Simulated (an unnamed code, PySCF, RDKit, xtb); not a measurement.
# C4H8: a search for the lowest isomer

Only the formula C4H8 is given. Aim: find the structure of lowest free energy at 298.15 K, then its properties.

Plan: many cheap relaxations first (GFN2-xTB), then density-functional screening, relaxation at r2SCAN-D4/def2-SVP, vibrations and a final energy. The numbers are computed, not measured.

4 further runs of the same task are left out: 4 set aside as unsound or not needed.

## Step 1: Possible bonding patterns

All bonding patterns within simple valence rules are listed by program: one Lewis structure each, at most two rings and one unusual centre or charged pair. That gives 12 candidates.

Candidates are built by distance geometry, with a force field where one applies, in up to four conformers (letters a to d).

## Step 2: First filter: tight binding

All 13 starts are relaxed the same way. One of them, c729a (enumerated, embedded by distance geometry and MMFF94), in full:

Contents of start.xyz:

```xyz
12
c729a
C     -0.642074     1.325095    -0.939292
C     -0.134064     0.096140    -1.662600
C      1.327490    -0.098463    -1.256855
C     -0.993745    -1.084336    -1.272918
H     -1.032308     2.205166    -0.420977
H     -0.216810     0.378247    -2.714694
H      1.759227    -0.945678    -1.827729
H      1.898975     0.772059    -1.522319
H      1.505373    -0.233380    -0.215465
H     -0.591767    -1.933177    -1.819284
H     -0.945911    -1.248808    -0.201811
H     -1.994493    -0.928695    -1.551876
```

The run is started by

```bash
$ xtb start.xyz --gfn 2 --opt
```

Log (excerpt; [...] marks lines left out):

```text
* xtb version 6.7.1
[...]
          :  # basis functions                  24          :
[...]
          :  # electrons                        24          :
[...]
          :  Hamiltonian                  GFN2-xTB          :
[...]
          :  net charge                          0          :
          :  unpaired electrons                  0          :
[...]
   *** convergence criteria satisfied after 11 iterations ***
[...]
   *** GEOMETRY OPTIMIZATION CONVERGED AFTER 19 ITERATIONS ***
[...]
   *** convergence criteria satisfied after 3 iterations ***
[...]
         ::                     SUMMARY                     ::
         :::::::::::::::::::::::::::::::::::::::::::::::::::::
         :: total energy             -12.488720824331 Eh    ::
         :: gradient norm              0.000660063029 Eh/a0 ::
         :: HOMO-LUMO gap              1.828669181184 eV    ::
         ::.................................................::
         :: SCC energy               -12.669908139397 Eh    ::
         :: -> isotropic ES           -0.000495947926 Eh    ::
         :: -> anisotropic ES          0.002556961570 Eh    ::
         :: -> anisotropic XC          0.012452370252 Eh    ::
         :: -> dispersion             -0.005443203995 Eh    ::
         :: repulsion energy           0.181187315066 Eh    ::
         :: add. restraining           0.000000000000 Eh    ::
         :: total charge               0.000000000000 e     ::
         :::::::::::::::::::::::::::::::::::::::::::::::::::::
[...]
        12        2.0000           -0.3457551              -9.4085 (HOMO)
        13                         -0.2785527              -7.5798 (LUMO)
[...]
          | TOTAL ENERGY              -12.488720824331 Eh   |
          | GRADIENT NORM               0.000660063029 Eh/α |
          | HOMO-LUMO GAP               1.828669181184 eV   |
           -------------------------------------------------
[...]
```

## Step 3: Distinct minima at GFN2-xTB

13 of the 13 relaxations converged. 13 distinct structures remain:

```
label  start  SMILES after     spin  energy (kcal/mol)
c705a  drawn        C1CCC1  singlet                0.0
c682a  drawn        CC1CC1  singlet                5.0
c976a  drawn       C=C(C)C  singlet                6.4
c996a  drawn       C/C=C/C  singlet                7.1
c401a  drawn       C/C=C\C  singlet                8.6
c222a  drawn         C=CCC  singlet               11.1
c222b  drawn         C=CCC  singlet               11.7
c997a  drawn        C[C]CC  singlet               72.5
c489a  drawn       [CH]CCC  singlet               84.1
c729a  drawn     [CH]C(C)C  singlet               84.7
c090a  drawn        C[C]CC  triplet              101.0
c808a  drawn     [CH]C(C)C  triplet              109.2
c641a  drawn       [CH]CCC  triplet              109.3
```

GFN2-xTB has no spin polarisation, so it can't rank spin states and is rough for open shells.

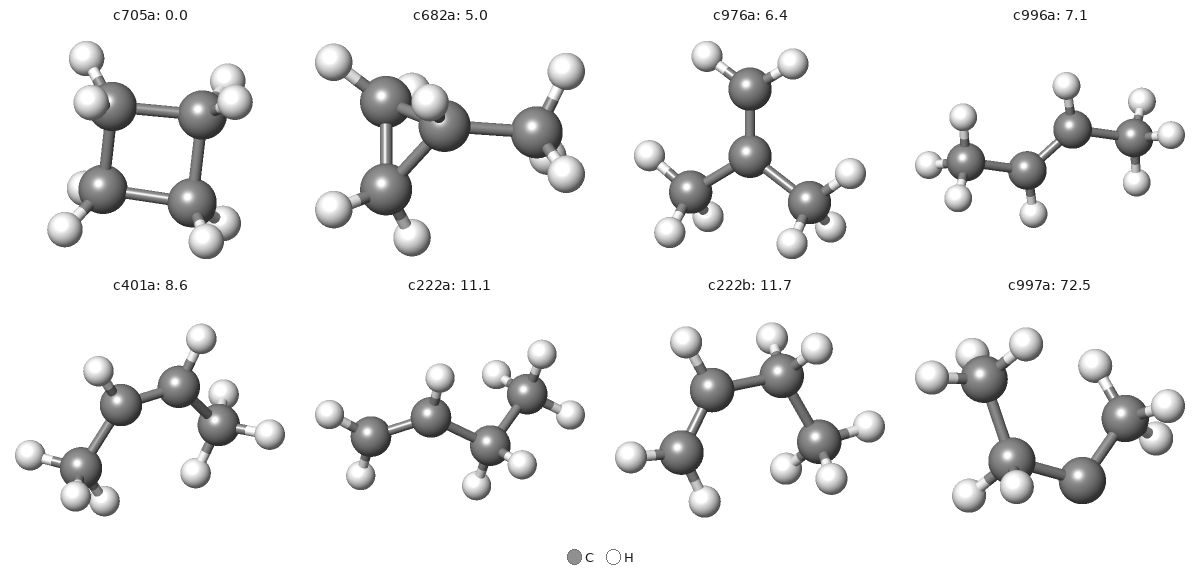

The 8 lowest minima that did not fall apart, with their GFN2-xTB energies in kcal/mol.

## Step 4: Second filter: single points

A choice of the minima (the low ones first, few conformers of a pattern, up to a cap) and the lowest that fell apart get a single point at r2SCAN-D4/def2-SVP on the tight-binding geometry, and one at HF/STO-3G for comparison. The lowest singlets are also tried as triplets at the same geometry (label ending in t). The first, c705a:

Contents of input.yaml:

```yaml
crystal:
  periodic: [false, false, false]
  atoms:
    - {symbol: C, position_ang: [0.018895, 0.535738, -2.116054]}
    - {symbol: C, position_ang: [0.183149, 0.667368, -0.594116]}
    - {symbol: C, position_ang: [0.132603, -0.863185, -0.468730]}
    - {symbol: C, position_ang: [-0.299807, -0.957015, -1.940140]}
    - {symbol: H, position_ang: [-0.768394, 1.139906, -2.562350]}
    - {symbol: H, position_ang: [0.945046, 0.710964, -2.659899]}
    - {symbol: H, position_ang: [-0.661089, 1.160987, -0.116712]}
    - {symbol: H, position_ang: [1.102380, 1.141108, -0.255459]}
    - {symbol: H, position_ang: [1.108805, -1.306952, -0.284077]}
    - {symbol: H, position_ang: [-0.573497, -1.256428, 0.259724]}
    - {symbol: H, position_ang: [0.275057, -1.641226, -2.561076]}
    - {symbol: H, position_ang: [-1.357829, -1.182386, -2.058318]}
basis:
  gaussian:
    orbitals: def2-SVP
hamiltonian:
  xc: r2scan
  dispersion: d4
scf:
  lower_state_search: off
```

The run is started by

```bash
$ dft run input.yaml --threads 2 --pin off --max-ram 4350MiB --events-out events.jsonl --progress --plain --runs-dir runs
```

Log (excerpt; [...] marks lines left out):

```text
Warning: RAYON_NUM_THREADS=2 ignored (pool sized by the plan → 2); use --threads N
Functional definition: r2SCAN
  name "r2SCAN"
[...]
1096 factors; their error is unknown
[...]
mean field -4271.86226457 eV, -156.9880426508 hartree, gradient 4.9e-6 eV, S^2 0.000000; 0 other end points of the search recorded, 0 dependent functions left out
reference -4271.86227425 eV, -156.9880430064 hartree; 16, 16 occupied and 80, 80 virtual orbitals, 1096 factors
Total energy: -4271.91041530 eV, -156.9898121573 hartree
Checks for a lower state left out: stability, starts, cluster_reference, orbital_swaps, neighbouring_geometries, increment
```

Run time: 0.91 s. Hardware: 2 threads of Intel Xeon Platinum 8488C (Sapphire Rapids), shared host.

Relative energies in kcal/mol, each column from its lowest structure that stays in one piece:

```
 label   SMILES     spin  GFN2-xTB  HF/STO-3G  r2SCAN-D4/def2-SVP
 c976a  C=C(C)C  singlet       6.4       18.0                 0.0
 c996a  C/C=C/C  singlet       7.1       17.7                 0.7
 c401a  C/C=C\C  singlet       8.6       19.3                 1.6
 c222b    C=CCC  singlet      11.7       22.2                 4.0
 c222a    C=CCC  singlet      11.1       21.3                 4.4
 c682a   CC1CC1  singlet       5.0       15.2                 5.7
 c705a   C1CCC1  singlet       0.0        0.0                 7.8
c976at  C=C(C)C  triplet         –          –                98.3
c996at  C/C=C/C  triplet         –          –                98.9
```

## Step 5: Relaxing the best candidates

6 candidates are relaxed at r2SCAN-D4/def2-SVP (chosen among the lowest in one piece). The first, c976a:

Contents of input.yaml:

```yaml
crystal:
  periodic: [false, false, false]
  atoms:
    - {symbol: C, position_ang: [0.330668, 0.529940, -2.629388]}
    - {symbol: C, position_ang: [0.041343, -0.050086, -1.476742]}
    - {symbol: C, position_ang: [0.449054, 0.532239, -0.157260]}
    - {symbol: C, position_ang: [-0.719172, -1.338667, -1.391570]}
    - {symbol: H, position_ang: [0.877080, 1.456648, -2.679191]}
    - {symbol: H, position_ang: [0.033354, 0.103257, -3.572481]}
    - {symbol: H, position_ang: [-0.430334, 0.725544, 0.456718]}
    - {symbol: H, position_ang: [0.993875, 1.462949, -0.290032]}
    - {symbol: H, position_ang: [1.082015, -0.169813, 0.385034]}
    - {symbol: H, position_ang: [-1.637269, -1.197065, -0.821606]}
    - {symbol: H, position_ang: [-0.975838, -1.709858, -2.380019]}
    - {symbol: H, position_ang: [-0.125048, -2.093707, -0.877136]}
basis:
  gaussian: {orbitals: def2-SVP}
hamiltonian: {xc: r2scan, dispersion: d4}
scf: {lower_state_search: off}
relax: {f_tol: 0.003}
```

The run is started by

```bash
$ dft run input.yaml --threads 2 --pin off --max-ram 4350MiB --events-out events.jsonl --progress --plain --runs-dir runs
```

Log (excerpt; [...] marks lines left out):

```text
Warning: RAYON_NUM_THREADS=2 ignored (pool sized by the plan → 2); use --threads N
[...]
Functional definition: r2SCAN
  name "r2SCAN"
[...]
1096 factors; their error is unknown
[...]
mean field -4272.19857721 eV, -157.0004019121 hartree, gradient 7.9e-6 eV, S^2 0.000000; 0 other end points of the search recorded, 0 dependent functions left out
[...]
reference -4272.19858673 eV, -157.0004022620 hartree; 16, 16 occupied and 80, 80 virtual orbitals, 1096 factors
[...]
Atom 8 at     1.088645    -0.164532     0.408278 Å, force    -0.000096    -0.000101    -0.000447 eV/Å
Atom 9 at    -1.649301    -1.217075    -0.811289 Å, force     0.000124     0.000202     0.000098 eV/Å
Atom 10 at    -0.991728    -1.723840    -2.393226 Å, force    -0.000049     0.000348    -0.000341 eV/Å
Atom 11 at    -0.130979    -2.117647    -0.877991 Å, force     0.000387     0.000167    -0.000329 eV/Å
Dipole moment:    -0.029411    -0.058699     0.116803 e Å
Checks for a lower state left out: stability, starts, cluster_reference, orbital_swaps, neighbouring_geometries, increment
```

Run time: 5.1 s. Hardware: 2 threads of Intel Xeon Platinum 8488C (Sapphire Rapids), shared host.

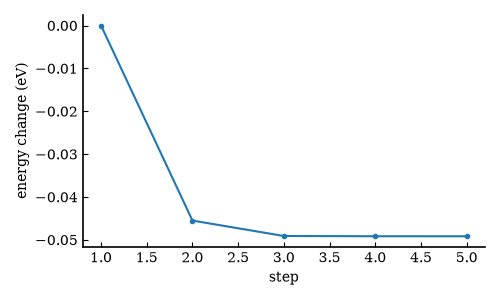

Energy along the run, all evaluated steps.

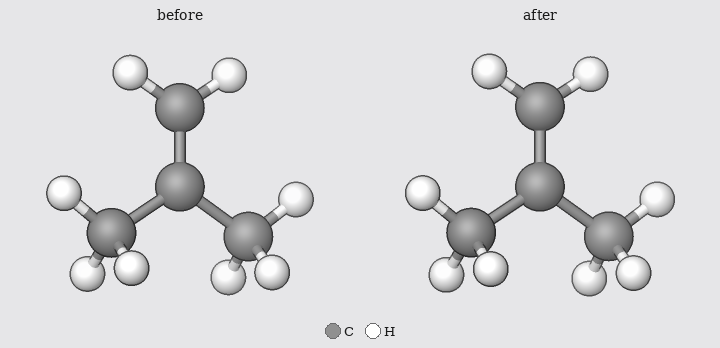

Before and after, at one scale.

After the run. Bond lengths: C1–C2 1.342 Å, C2–C3 1.503 Å, C2–C4 1.503 Å, C1–H5 1.095 Å, C1–H6 1.095 Å, C3–H7 1.104 Å, C3–H8 1.100 Å, C3–H9 1.104 Å, C4–H10 1.104 Å, C4–H11 1.100 Å, C4–H12 1.104 Å. Some angles: C1–C2–C3 122.2°, C1–C2–C4 122.2°, C3–C2–C4 115.6°, C2–C1–H5 121.3°, C2–C1–H6 121.3°, C2–C3–H7 110.9°, C2–C3–H8 112.1°, C2–C3–H9 110.9°, C2–C4–H10 110.8°, C2–C4–H11 112.1°.

## Step 6: Ranking at r2SCAN-D4/def2-SVP

```
label     spin  r2SCAN-D4/def2-SVP (kcal/mol)  r2SCAN-D4/def2-SVP, relaxed (kcal/mol)   time
c976a  singlet                            0.0                                     0.0  5.1 s
c996a  singlet                            0.7                                     0.7  4.8 s
c401a  singlet                            1.6                                     1.6  5.4 s
c222b  singlet                            4.0                                     4.0  8.7 s
c222a  singlet                            4.4                                     4.4  8.4 s
c682a  singlet                            5.7                                     6.0  5.4 s
```

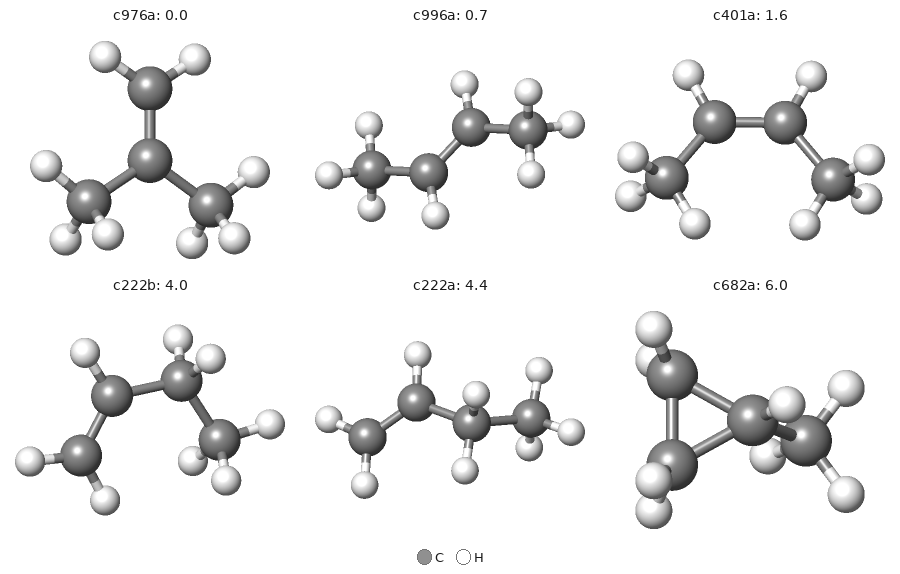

The relaxed structures, with energies at r2SCAN-D4/def2-SVP in kcal/mol.

## Step 7: Vibrations and thermal terms

The lowest few in one piece go on as finalists (c222a, c682a drop out). Harmonic vibrations at r2SCAN-D4/def2-SVP test each finalist and give the zero-point energy and the thermal terms. The first, c976a:

Contents of input.yaml:

```yaml
crystal:
  periodic: [false, false, false]
  atoms:
    - {symbol: C, position_ang: [0.335749, 0.537410, -2.645601]}
    - {symbol: C, position_ang: [0.040973, -0.050610, -1.475396]}
    - {symbol: C, position_ang: [0.451960, 0.539643, -0.156224]}
    - {symbol: C, position_ang: [-0.721878, -1.342724, -1.397799]}
    - {symbol: H, position_ang: [0.892458, 1.479161, -2.685488]}
    - {symbol: H, position_ang: [0.029495, 0.094425, -3.598692]}
    - {symbol: H, position_ang: [-0.430149, 0.734923, 0.479085]}
    - {symbol: H, position_ang: [1.004483, 1.482248, -0.279330]}
    - {symbol: H, position_ang: [1.088645, -0.164532, 0.408278]}
    - {symbol: H, position_ang: [-1.649301, -1.217075, -0.811289]}
    - {symbol: H, position_ang: [-0.991728, -1.723840, -2.393226]}
    - {symbol: H, position_ang: [-0.130979, -2.117647, -0.877991]}
basis:
  gaussian: {orbitals: def2-SVP}
hamiltonian: {xc: r2scan, dispersion: d4}
magnetization: {spin_polarized: false}
phonons: {}
scf: {lower_state_search: "off"}
```

The run is started by

```bash
$ dft run input.yaml --threads 2 --pin off --max-ram 4350MiB --events-out events.jsonl --progress --plain --runs-dir runs
```

Log (excerpt; [...] marks lines left out):

```text
Warning: RAYON_NUM_THREADS=2 ignored (pool sized by the plan → 2); use --threads N
Functional definition: r2SCAN
  name "r2SCAN"
[...]
1096 factors; their error is unknown
[...]
mean field -4272.24787497 eV, -157.0022135715 hartree, gradient 1.9e-6 eV, S^2 0.000000; 0 other end points of the search recorded, 0 dependent functions left out
[...]
reference -4272.24788458 eV, -157.0022139248 hartree; 16, 16 occupied and 80, 80 virtual orbitals, 1096 factors
[...]
Atom 11 at    -0.130979    -2.117647    -0.877991 Å, force     0.000382     0.000176    -0.000337 eV/Å
Dipole moment:    -0.029411    -0.058699     0.116803 e Å
Vibrations: 169.31 215.38 382.49 437.55 440.31 700.27 831.24 890.79 946.90 977.02 1003.12 1066.42 1082.78 1287.67 1378.27 1388.54 1411.04 1438.29 1448.23 1457.60 1468.64 1722.05 3012.06 3016.98 3086.73 3088.50 3132.94 3141.76 3142.79 3233.51 cm⁻¹, zero-point energy 2.913578 eV
Checks for a lower state left out: stability, starts, cluster_reference, orbital_swaps, neighbouring_geometries, increment
```

Wall time 67 s (2 threads of Intel Xeon Platinum 8488C (Sapphire Rapids), shared host).

## Step 8: Zero-point energy and free-energy terms

At 298.15 K and 1 atm, ideal gas, rigid rotor and harmonic oscillator:

```
label   SMILES     spin  point group  lowest mode (cm⁻¹)  zero-point (kcal/mol)  G − E (kcal/mol)
c976a  C=C(C)C  singlet          C2v                 169                   67.2              50.5
c996a  C/C=C/C  singlet          C2h                 182                   67.2              50.5
c401a  C/C=C\C  singlet          C2v                 132                   67.4              50.3
c222b    C=CCC  singlet           Cs                 179                   67.8              50.7
```

## Step 9: Energies at the top level

Each finalist gets a single point at CCSD(T)/def2-SVP + MP2/def2-TZVPP - MP2/def2-SVP.

c976a, CCSD(T)/def2-SVP:

Contents of input.yaml:

```yaml
crystal:
  periodic: [false, false, false]
  atoms:
    - symbol: C
      position_ang: [0.335749, 0.537410, -2.645601]
    - symbol: C
      position_ang: [0.040973, -0.050610, -1.475396]
    - symbol: C
      position_ang: [0.451960, 0.539643, -0.156224]
    - symbol: C
      position_ang: [-0.721878, -1.342724, -1.397799]
    - symbol: H
      position_ang: [0.892458, 1.479161, -2.685488]
    - symbol: H
      position_ang: [0.029495, 0.094425, -3.598692]
    - symbol: H
      position_ang: [-0.430149, 0.734923, 0.479085]
    - symbol: H
      position_ang: [1.004483, 1.482248, -0.279330]
    - symbol: H
      position_ang: [1.088645, -0.164532, 0.408278]
    - symbol: H
      position_ang: [-1.649301, -1.217075, -0.811289]
    - symbol: H
      position_ang: [-0.991728, -1.723840, -2.393226]
    - symbol: H
      position_ang: [-0.130979, -2.117647, -0.877991]
basis:
  gaussian: {orbitals: def2-SVP}
correlation: {method: ccsd_t, frozen_orbitals: {C: 1, H: 0}}
```

The run is started by

```bash
$ dft run input.yaml --threads 2 --pin off --max-ram 4350MiB --events-out events.jsonl --progress --plain --runs-dir runs
```

Log (excerpt; [...] marks lines left out):

```text
Warning: RAYON_NUM_THREADS=2 ignored (pool sized by the plan → 2); use --threads N
Functional definition: HF
  name "HF"
[...]
1004 factors; integrals over basis functions are off by at most 1.5e-3 eV
[...]
mean field -4244.99191211 eV, -156.0005754111 hartree, gradient 1.2e-6 eV, S^2 0.000000; 0 other end points of the search recorded, 0 dependent functions left out
4 core orbitals not correlated: weight in the atoms' cores, before any rotation towards them, 1.000 or more for the frozen orbitals, at most 0.000 for the correlated occupied ones
reference -4244.99191211 eV, -156.0005754111 hartree; 12, 12 occupied and 80, 80 virtual orbitals, 1004 factors
second order -15.31023249 eV of doubles, -0.00000000 eV of singles
cycle   1  -16.23138609 eV  change   -9.2e-1 eV  update   8.3e-2
[...]
cycle   8  -16.76586089 eV  change   -7.9e-7 eV  update   2.6e-5
perturbative correction -0.54816246 eV, -0.0201445989 hartree
Total energy: -4262.30593546 eV, -156.6368540334 hartree
```

Run time: 4.2 s. Hardware: 2 threads of Intel Xeon Platinum 8488C (Sapphire Rapids), shared host.

## Step 10: c976a at MP2/def2-TZVPP

Contents of input.yaml:

```yaml
crystal:
  periodic: [false, false, false]
  atoms:
    - {symbol: C, position_ang: [0.335749, 0.537410, -2.645601]}
    - {symbol: C, position_ang: [0.040973, -0.050610, -1.475396]}
    - {symbol: C, position_ang: [0.451960, 0.539643, -0.156224]}
    - {symbol: C, position_ang: [-0.721878, -1.342724, -1.397799]}
    - {symbol: H, position_ang: [0.892458, 1.479161, -2.685488]}
    - {symbol: H, position_ang: [0.029495, 0.094425, -3.598692]}
    - {symbol: H, position_ang: [-0.430149, 0.734923, 0.479085]}
    - {symbol: H, position_ang: [1.004483, 1.482248, -0.279330]}
    - {symbol: H, position_ang: [1.088645, -0.164532, 0.408278]}
    - {symbol: H, position_ang: [-1.649301, -1.217075, -0.811289]}
    - {symbol: H, position_ang: [-0.991728, -1.723840, -2.393226]}
    - {symbol: H, position_ang: [-0.130979, -2.117647, -0.877991]}
basis:
  gaussian:
    orbitals: def2-TZVPP
correlation:
  method: mp2
  frozen_orbitals: {C: 1, H: 0}
```

The run is started by

```bash
$ dft run input.yaml --threads 2 --pin off --max-ram 4350MiB --events-out events.jsonl --progress --plain --runs-dir runs
```

Log (excerpt; [...] marks lines left out):

```text
Warning: RAYON_NUM_THREADS=2 ignored (pool sized by the plan → 2); use --threads N
Functional definition: HF
  name "HF"
[...]
1368 factors; integrals over basis functions are off by at most 1.0e-3 eV
[...]
mean field -4249.62815583 eV, -156.1709542252 hartree, gradient 2.0e-6 eV, S^2 0.000000; 0 other end points of the search recorded, 0 dependent functions left out
4 core orbitals not correlated: weight in the atoms' cores, before any rotation towards them, 1.000 or more for the frozen orbitals, at most 0.000 for the correlated occupied ones
reference -4249.62815583 eV, -156.1709542252 hartree; 12, 12 occupied and 220, 220 virtual orbitals, 1368 factors
second order -18.63006853 eV of doubles, -0.00000000 eV of singles
Total energy: -4268.25822436 eV, -156.8555966159 hartree
```

Wall time 3.3 s (2 threads of Intel Xeon Platinum 8488C (Sapphire Rapids), shared host); peak memory 0.53 GiB.

## Step 11: c996a at CCSD(T)/def2-SVP

Contents of input.yaml:

```yaml
crystal:
  periodic: [false, false, false]
  atoms:
    - {symbol: C, position_ang: [0.736233, 1.613391, -1.702865]}
    - {symbol: C, position_ang: [-0.183565, 0.485040, -1.362786]}
    - {symbol: C, position_ang: [0.184310, -0.795072, -1.207122]}
    - {symbol: C, position_ang: [-0.735513, -1.923407, -0.867050]}
    - {symbol: H, position_ang: [0.717188, 2.396760, -0.924813]}
    - {symbol: H, position_ang: [0.436990, 2.106994, -2.644246]}
    - {symbol: H, position_ang: [1.776029, 1.269070, -1.814274]}
    - {symbol: H, position_ang: [-1.245834, 0.741669, -1.232889]}
    - {symbol: H, position_ang: [1.246570, -1.051725, -1.337055]}
    - {symbol: H, position_ang: [-1.775389, -1.579140, -0.756217]}
    - {symbol: H, position_ang: [-0.716059, -2.707068, -1.644791]}
    - {symbol: H, position_ang: [-0.436624, -2.416627, 0.074653]}
basis:
  gaussian:
    orbitals: def2-SVP
correlation:
  method: ccsd_t
  frozen_orbitals: {C: 1, H: 0}
```

The run is started by

```bash
$ dft run input.yaml --threads 2 --pin off --max-ram 4350MiB --events-out events.jsonl --progress --plain --runs-dir runs
```

Log (excerpt; [...] marks lines left out):

```text
Warning: RAYON_NUM_THREADS=2 ignored (pool sized by the plan → 2); use --threads N
Functional definition: HF
  name "HF"
[...]
1002 factors; integrals over basis functions are off by at most 1.5e-3 eV
[...]
mean field -4244.97882129 eV, -156.0000943326 hartree, gradient 9.2e-7 eV, S^2 0.000000; 0 other end points of the search recorded, 0 dependent functions left out
4 core orbitals not correlated: weight in the atoms' cores, before any rotation towards them, 1.000 or more for the frozen orbitals, at most 0.000 for the correlated occupied ones
reference -4244.97882129 eV, -156.0000943326 hartree; 12, 12 occupied and 80, 80 virtual orbitals, 1002 factors
second order -15.28080795 eV of doubles, -0.00000000 eV of singles
cycle   1  -16.21445567 eV  change   -9.3e-1 eV  update   8.2e-2
[...]
cycle   8  -16.74554939 eV  change   -4.6e-6 eV  update   1.6e-5
perturbative correction -0.54276442 eV, -0.0199462247 hartree
Total energy: -4262.26713510 eV, -156.6354281466 hartree
```

Wall time 3.6 s (2 threads of Intel Xeon Platinum 8488C (Sapphire Rapids), shared host).

(Part 1 of 2 ends here.)
